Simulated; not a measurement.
**SiF2 (SMILES F[Si]F) at PBE-QIDH/def2-TZVP**

What is the vertical singlet–triplet gap of SiF2 at PBE-QIDH/def2-TZVP? 

The calculation is run with an electronic-structure code.

32 further runs of the same task are left out: 32 set aside as unsound or not needed.

**Experimental background.**

The species is the free difluorosilylene molecule, with a singlet ground state, X ¹A₁. All values are taken from reference works.

Geometry offers the most direct comparison. Microwave spectroscopy gives an equilibrium Si–F distance of 1.590 Å and an equilibrium F–Si–F angle of 100.8° [5], which correspond to the minimum of a calculated potential surface. The effective r₀ angle is 101.0° [4]. The rotational constants A₀ = 1.021, B₀ = 0.294 and C₀ = 0.228 cm⁻¹ [4] belong to the ground vibrational level, so constants computed from a static geometry differ from them by vibrational averaging.

For the gas, the symmetric stretch is given as 853 cm⁻¹ and the bend as 344 cm⁻¹ [3]. A second compilation puts the bend at 345 cm⁻¹, listed with matrix data but possibly from gas-phase work, and the symmetric and antisymmetric stretches of the matrix-isolated molecule at 851.5 and 864.6 cm⁻¹ [2]. These are observed fundamentals. Harmonic frequencies should lie above them, by roughly 10 cm⁻¹ for the stretches and less for the bend. The matrix values also contain a shift due to the host, which a calculation on the free molecule leaves out.

The electric dipole moment of the singlet is 1.23 ± 0.02 D [1].

Two excited states have r₀ structures from electronic spectroscopy. The triplet ³B₁ has a bond length of 1.586 Å and an angle of 113.1°, and the singlet ¹B₁ has 1.601 Å and 115.9° [3]. The origin T₀₀ of the triplet lies 26319.478 cm⁻¹ above the ground state [3]. It connects the lowest vibrational levels of the two states, so its counterpart is the adiabatic energy difference corrected for the change in zero-point energy, not the vertical excitation energy. The singlet A ¹B₁ is excited from the ground state at 225 nm in laser-induced fluorescence on fluorine-containing plasmas [6]. That wavelength marks a vibronic transition and is likewise no measure of the vertical energy.

The enthalpy of formation is much less settled. The values for the gas are −638 ± 6 kJ/mol at 298 K [9], −619 ± 17 kJ/mol from tensimetric work [7], −587.85 kJ/mol [8] and −582 kJ/mol from transpiration measurements [7]. The first two agree within their uncertainties. The last two are older values and carry less weight. With 56 kJ/mol between the extremes, the set can expose a gross error in a computed enthalpy but cannot rank good methods.

The first ionisation energy of 11.29 ± 0.1 eV, from retarding-potential-difference electron impact [10], is an old threshold. Later values are lower, near 10.8 eV, and it is a poor target for calculation.

Sources

[1] a printed reference work, on gas-phase electric dipole moments of inorganic molecules
[2] a printed reference work, on vibrational frequencies of triatomic metal halides
[3] a printed reference work, on spectroscopy of triatomic heavy carbene analogs
[4] a printed reference work, on rotational constants and geometry of small molecules
[5] a printed reference work, on gas-phase molecular structures of inorganic molecules
[6] a printed reference work, on laser-induced fluorescence detection of plasma species
[7] a printed reference work, on structures and heats of formation of silylenes
[8] a printed reference work, on thermochemical and exergy tables of inorganic chemicals
[9] a printed reference work, on enthalpies of formation of free radicals
[10] a printed reference work, on ionization and appearance potentials of silicon compounds

The runs below aren't set against these values.

### 1 The molecule

The species is SiF2 (3 atoms), meant as a singlet with charge 0. As SMILES, `F[Si]F`. Geometry: relaxed at PBE0-D4/def2-TZVP.

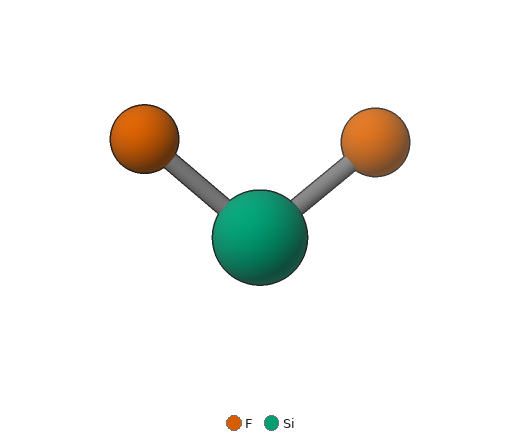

Viewed from a chosen angle; fluorine orange, silicon teal.

### 2 The energy at PBE-QIDH/def2-TZVP

Contents of input.yaml:

```yaml
crystal:
  periodic: [false, false, false]
  atoms:
    - symbol: F
      position_ang: [0.166300, 1.246800, 0.229400]
    - symbol: Si
      position_ang: [-0.594900, -0.046400, -0.330100]
    - symbol: F
      position_ang: [0.428600, -1.200400, 0.100700]
basis:
  gaussian:
    orbitals: def2-TZVP
correlation:
  frozen_orbitals: {F: 1, Si: 5}
output: {orbitals: {seedname: orbitals}}
hamiltonian:
  xc: {name: PBE-QIDH}
accuracy: high
```

Command:

```console
dft run input.yaml --threads 1 --pin off --max-ram 3480MiB --events-out events.jsonl --progress --plain --runs-dir runs
```

What it wrote:

```text
Warning: RAYON_NUM_THREADS=1 ignored (pool sized by the plan → 1); use --threads N
Functional definition: PBE-QIDH
  name "PBE-QIDH"
  parameter a = 3^(-1/3)
  parameter c = 1/3
  exchange = (1 - a)*pbe_x + a*exact_x
  correlation = (1 - c)*pbe_c + c*(mp2_os + mp2_ss)
1509 factors; integrals over basis functions are off by at most 3.8e-9 eV
mean field evaluation 1: about -13296.5932 eV, gradient 4.0e1 eV
mean field evaluation 2: about -13296.6046 eV, gradient 4.0e1 eV
mean field evaluation 4: about -13299.0044 eV, gradient 1.1e0 eV
mean field evaluation 8: about -13299.0108 eV, gradient 1.2e-2 eV
mean field evaluation 16: about -13299.0108 eV, gradient 1.3e-6 eV
mean field -13299.01083343 eV, -488.7296337351 hartree, gradient 2.2e-8 eV, S^2 0.000000; 0 other end points of the search recorded, 0 dependent functions left out
7 core orbitals not correlated: weight in the atoms' cores, before any rotation towards them, 1.000 or more for the frozen orbitals, at most 0.000 for the correlated occupied ones
reference -13299.01083421 eV, -488.7296337639 hartree; 9, 9 occupied and 83, 83 virtual orbitals, 1509 factors
second order -18.05001356 eV of doubles, -0.00000000 eV of singles
Total energy: -13305.02750539 eV, -488.9507423517 hartree
```

Run time: 6 s. Hardware: 1 thread of Arm Neoverse V1, shared host; peak memory 0.22 GiB.

### 3 The triplet at the same level

Contents of input.yaml:

```yaml
crystal:
  periodic: [false, false, false]
  atoms:
    - {symbol: F, position_ang: [0.166300, 1.246800, 0.229400]}
    - {symbol: Si, position_ang: [-0.594900, -0.046400, -0.330100]}
    - {symbol: F, position_ang: [0.428600, -1.200400, 0.100700]}
basis:
  gaussian:
    orbitals: def2-TZVP
accuracy: high
hamiltonian:
  xc: {name: PBE-QIDH}
correlation:
  frozen_orbitals: {F: 1, Si: 5}
magnetization:
  spin_polarized: true
  initial_magnetization: 2
output: {orbitals: {seedname: orbitals}}
```

Command:

```console
dft run input.yaml --threads 1 --pin off --max-ram 3480MiB --events-out events.jsonl --progress --plain --runs-dir runs
```

What it wrote (excerpt; [...] marks lines left out):

```text
Warning: RAYON_NUM_THREADS=1 ignored (pool sized by the plan → 1); use --threads N
[... 2 set-up lines as earlier in the session ...]
[...]
1509 factors; integrals over basis functions are off by at most 3.8e-9 eV
[...]
mean field -13296.26110462 eV, -488.6285830651 hartree, gradient 9.8e-8 eV, S^2 2.002150; 0 other end points of the search recorded, 0 dependent functions left out
7 core orbitals not correlated: weight in the atoms' cores, before any rotation towards them, 1.000 or more for the frozen orbitals, at most 0.000 for the correlated occupied ones
reference -13296.26110558 eV, -488.6285831007 hartree; 10, 8 occupied and 82, 84 virtual orbitals, 1509 factors
second order -17.14110578 eV of doubles, -0.00000000 eV of singles
Total energy: -13301.97480751 eV, -488.8385577736 hartree
```

Wall time 9.9 s (1 thread of Arm Neoverse V1, shared host); peak memory 0.3 GiB.

### 4 Outcome

At PBE-QIDH/def2-TZVP, 7 core orbitals frozen:

| quantity | value |
| --- | --- |
| singlet: total energy | -488.95074 Eh |
| singlet: HOMO energy (SCF part's orbitals) | -10.15 eV |
| singlet: LUMO energy (SCF part's orbitals) | -0.44 eV |
| singlet: HOMO–LUMO gap (SCF part's orbitals) | 9.71 eV |
| triplet: total energy | -488.83856 Eh |
| triplet: HOMO energy (SCF part's orbitals) (highest over α and β) | -7.29 eV |
| triplet: LUMO energy (SCF part's orbitals) (lowest over α and β) | -2.90 eV |
| triplet: ⟨S²⟩ | 2.002 |
| vertical energy of the triplet above the singlet | 3.053 eV |

What this shows: At this shape the triplet lies 3.05 eV (70 kcal/mol) above the singlet.
